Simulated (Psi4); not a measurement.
# AsH3 (arsine) at M06-2X/def2-TZVP (density fitting with def2-universal-jkfit, sweep point 3)

Wanted: energy and one-electron properties of AsH3 (arsine). 

The calculation is run with Psi4 1.11.

3 further runs of the same task are left out: 1 for a known fault of the program, 2 set aside as unsound or not needed.

**Experimental background.**

The values below, all compiled in reference works, refer to gaseous AsH₃ unless AsD₃ is named. The equilibrium As–H distance from microwave and infrared spectroscopy is 1.511 Å, with an equilibrium H–As–H angle of 92.1° [7]; this geometry is the direct counterpart of an optimised structure. Other compiled distances are 152 pm [6] and 1.5192 ± 0.002 Å, the latter being the lower end of a reported range [5]. Other values for the angle are 91.8° [8] and 91.6° [9]. A rotational constant of 3.723 cm⁻¹ is also listed [15], but it is an old value and lies below the usual B₀, near 3.75 cm⁻¹. The dipole moment is given as 0.22 D [13], which agrees with the usual value, and as 0.20 D [14], which is slightly low. The ⁷⁵As quadrupole coupling constant e²Qq is −160.1 ± 0.4 MHz in AsH₃ and −165.9 ± 0.4 MHz in AsD₃ [13]. Both are old values, and later work on AsH₃ gives a magnitude larger by roughly 2 to 3 MHz, well outside the quoted uncertainty.

The fundamentals of AsH₃ are listed as ν₁ = 2116, ν₂ = 905, ν₃ = 2123 and ν₄ = 1003 cm⁻¹ [13]. A second set, from infrared and Raman spectra of the gas, has ν₁ = 2122, ν₂ = 906 and ν₄ = 1005 cm⁻¹ [12]. For ν₁ the lower value is the closer to modern work, while both values of ν₄ are a few cm⁻¹ too high. For AsD₃ the fundamentals are ν₁ = 1523, ν₂ = 660, ν₃ = 1529 and ν₄ = 714 cm⁻¹ [13]. Anharmonicity matters most for the stretches: harmonic frequencies should lie above the observed ones by roughly 90 cm⁻¹ in AsH₃ and by about half as much in AsD₃. Ultraviolet photoelectron spectroscopy gives two sets of energies for ionisation from the 2a₁ orbital, which leaves the ion in its ²A₁ state. The adiabatic values are 9.89 ± 0.01 and 10.06 ± 0.03 eV, and the vertical ones 10.51 ± 0.01 and 10.58 ± 0.02 eV [11]. The adiabatic pair thus differs by 0.17 eV, far more than the stated uncertainties. For the ²E ion state the adiabatic and vertical energies are 11.9 ± 0.1 and 12.9 ± 0.1 eV [11]. The ultraviolet absorption of the neutral molecule has a maximum at 183 nm [10]. The enthalpy of formation from the elements at 298 K is 15.88 kcal/mol [1], also given as 15.9 kcal/mol [2]; at 0 K it is 17.70 kcal/mol [3]. The standard molar entropy at 298.15 K is 222.78 J/(mol K) [4]. The dissociation energy of the H₂As–H bond is listed as 319.2 kJ/mol [10], which is best read as a bond enthalpy near room temperature. A static well depth would be higher by roughly 20 kJ/mol, mainly because zero-point energy is lost when the bond breaks.

Sources

[1] a printed reference work, on standard thermochemical properties of inorganic compounds
[2] a printed reference work, on standard thermodynamic properties of elements and inorganic compounds
[3] a printed reference work, on standard thermochemical data for arsenic and barium compounds
[4] a printed reference work, on thermodynamic functions of common elements and compounds
[5] a printed reference work, on bonding and structure of organoarsenic and organoantimony compounds
[6] a printed reference work, on bonding and hybridisation in main-group hydrides
[7] a printed reference work, on gas-phase structures of small inorganic molecules
[8] a printed reference work, on bond lengths and angles of gas-phase molecules
[9] a printed reference work, on XH stretching frequencies of simple hydrides
[10] a printed reference work, on structure and properties of AH3 type molecules
[11] a printed reference work, on ultraviolet photoelectron ionization energies of small molecules
[12] a printed reference work, on spectroscopy and analysis of organoarsenic and related compounds
[13] a printed reference work, on properties of arsenic, antimony and bismuth trihydrides
[14] a printed reference work, on dipole moments and liquid properties of inorganic substances
[15] a printed reference work, on rotational constants and geometries of four-atomic molecules

This is context; the session makes no direct comparison.

## 1. The structure to begin with

AsH3: 4 atoms, total charge 0, spin state singlet. SMILES: `[AsH3]`. The coordinates come from a PBE0-D4/def2-TZVP relaxation.

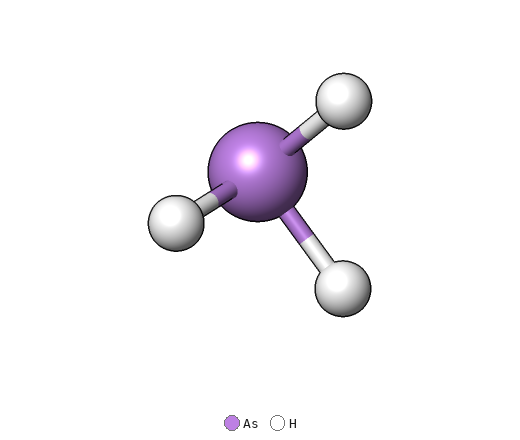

The structure, seen from a chosen angle (arsenic purple, hydrogen white).

## 2. The charge distribution at M06-2X/def2-TZVP (density fitting with def2-universal-jkfit, sweep point 3)

Contents of calc.in:

```
memory 1600 MB

molecule system {
  0 1
  As    -0.40780290     0.92143046    -0.65384524
  H      0.66121517     1.19109438     2.00197586
  H     -2.01822750    -1.33320178     0.11546227
  H      1.76481523    -0.77951203    -1.46359288
  units au
  symmetry c1
}

set {
  puream               true
  scf_type             df
  dft_radial_points    99
  dft_spherical_points 590
  df_basis_scf         def2-universal-jkfit
}

e_tot, wfn = energy('m06-2x/def2-TZVP', return_wfn=True)
oeprop(wfn, 'DIPOLE', 'QUADRUPOLE', 'MULLIKEN_CHARGES', 'LOWDIN_CHARGES', title='M06-2X')
print_variables()
```

Run with:

```console
$ psi4 -i calc.in -o calc.out -n 1
```

calc.out:

```text
[...]
  Running in c1 symmetry.
[...]
  Nuclear repulsion =   35.153177912119610
[...]
  Multiplicity = 1
[...]
  Nalpha       = 18
  Nbeta        = 18
[...]
    Number of basis functions: 66
[...]
   @DF-RKS iter   1: -2236.40507081287660   -2.15865e+00   4.04038e-02 DIIS/ADIIS
[...]
   @DF-RKS iter   8: -2237.66069808469501   -2.24295e-08   2.77436e-07 DIIS
[...]
    Orbital Energies [Eh]
    ---------------------
    Doubly Occupied:
       1A   -428.204292     2A    -54.613064     3A    -48.903170
       4A    -48.903170     5A    -48.902222     6A     -7.283464
       7A     -5.334494     8A     -5.334494     9A     -5.330465
      10A     -1.840377    11A     -1.840377    12A     -1.836711
      13A     -1.836711    14A     -1.834577    15A     -0.706858
      16A     -0.420725    17A     -0.420721    18A     -0.326191
[...]
  @DF-RKS Final Energy: -2237.66069808469501
   => Energetics <=
    Nuclear Repulsion Energy =             35.1531779121196095
    One-Electron Energy =               -3186.7119839618108017
    Two-Electron Energy =                 953.5678438955008005
    DFT Exchange-Correlation Energy =     -39.6697359305044088
    Empirical Dispersion Energy =           0.0000000000000000
    VV10 Nonlocal Energy =                  0.0000000000000000
    Total Energy =                      -2237.6606980846945589
[...]
 Multipole Moments:
 ------------------------------------------------------------------------------------
     Multipole            Electronic (a.u.)      Nuclear  (a.u.)        Total (a.u.)
 ------------------------------------------------------------------------------------
 L = 1.  Multiply by 2.5417464519 to convert [e a0] to [Debye]
 Dipole X            :         -0.8244625            0.8719188            0.0474563
 Dipole Y            :          1.8629169           -1.9702011           -0.1072842
 Dipole Z            :         -1.3218544            1.3979791            0.0761247
 Magnitude           :                                                    0.1398462
 L = 2.  Multiply by 1.3450342976 to convert [e a0^2] to [Debye ang]
 Quadrupole XX       :        -23.3030818            8.4037419          -14.8993399
 Quadrupole XY       :          0.0372079            0.3429880            0.3801959
[...]
  Mulliken Charges: (a.u.)
   Center  Symbol    Alpha    Beta     Spin     Total
       1    AS    16.61512 16.61512  0.00000 -0.23024
       2     H     0.46162  0.46162  0.00000  0.07675
       3     H     0.46162  0.46162  0.00000  0.07676
       4     H     0.46163  0.46163  0.00000  0.07674
   Total alpha = 18.00000, Total beta = 18.00000, Total charge =  0.00000
  Lowdin Charges: (a.u.)
   Center  Symbol    Alpha    Beta     Spin     Total
       1    AS    16.45144 16.45144  0.00000  0.09712
       2     H     0.51619  0.51619  0.00000 -0.03237
[...]
```

It took 9.3 s on 1 thread of Intel Xeon Platinum 8488C (Sapphire Rapids), shared host; peak memory 1.2 GiB.

Atomic charges (e):

```
atom  Löwdin  Mulliken
 As1  +0.097    -0.230
  H2  -0.032    +0.077
  H3  -0.032    +0.077
  H4  -0.032    +0.077
```

## 3. Results

At M06-2X/def2-TZVP (density fitting with def2-universal-jkfit, sweep point 3):

```
     quantity           value
 total energy  -2237.66070 Eh
dipole moment          0.36 D
  HOMO energy        -8.88 eV
  LUMO energy         1.51 eV
HOMO–LUMO gap        10.38 eV
```
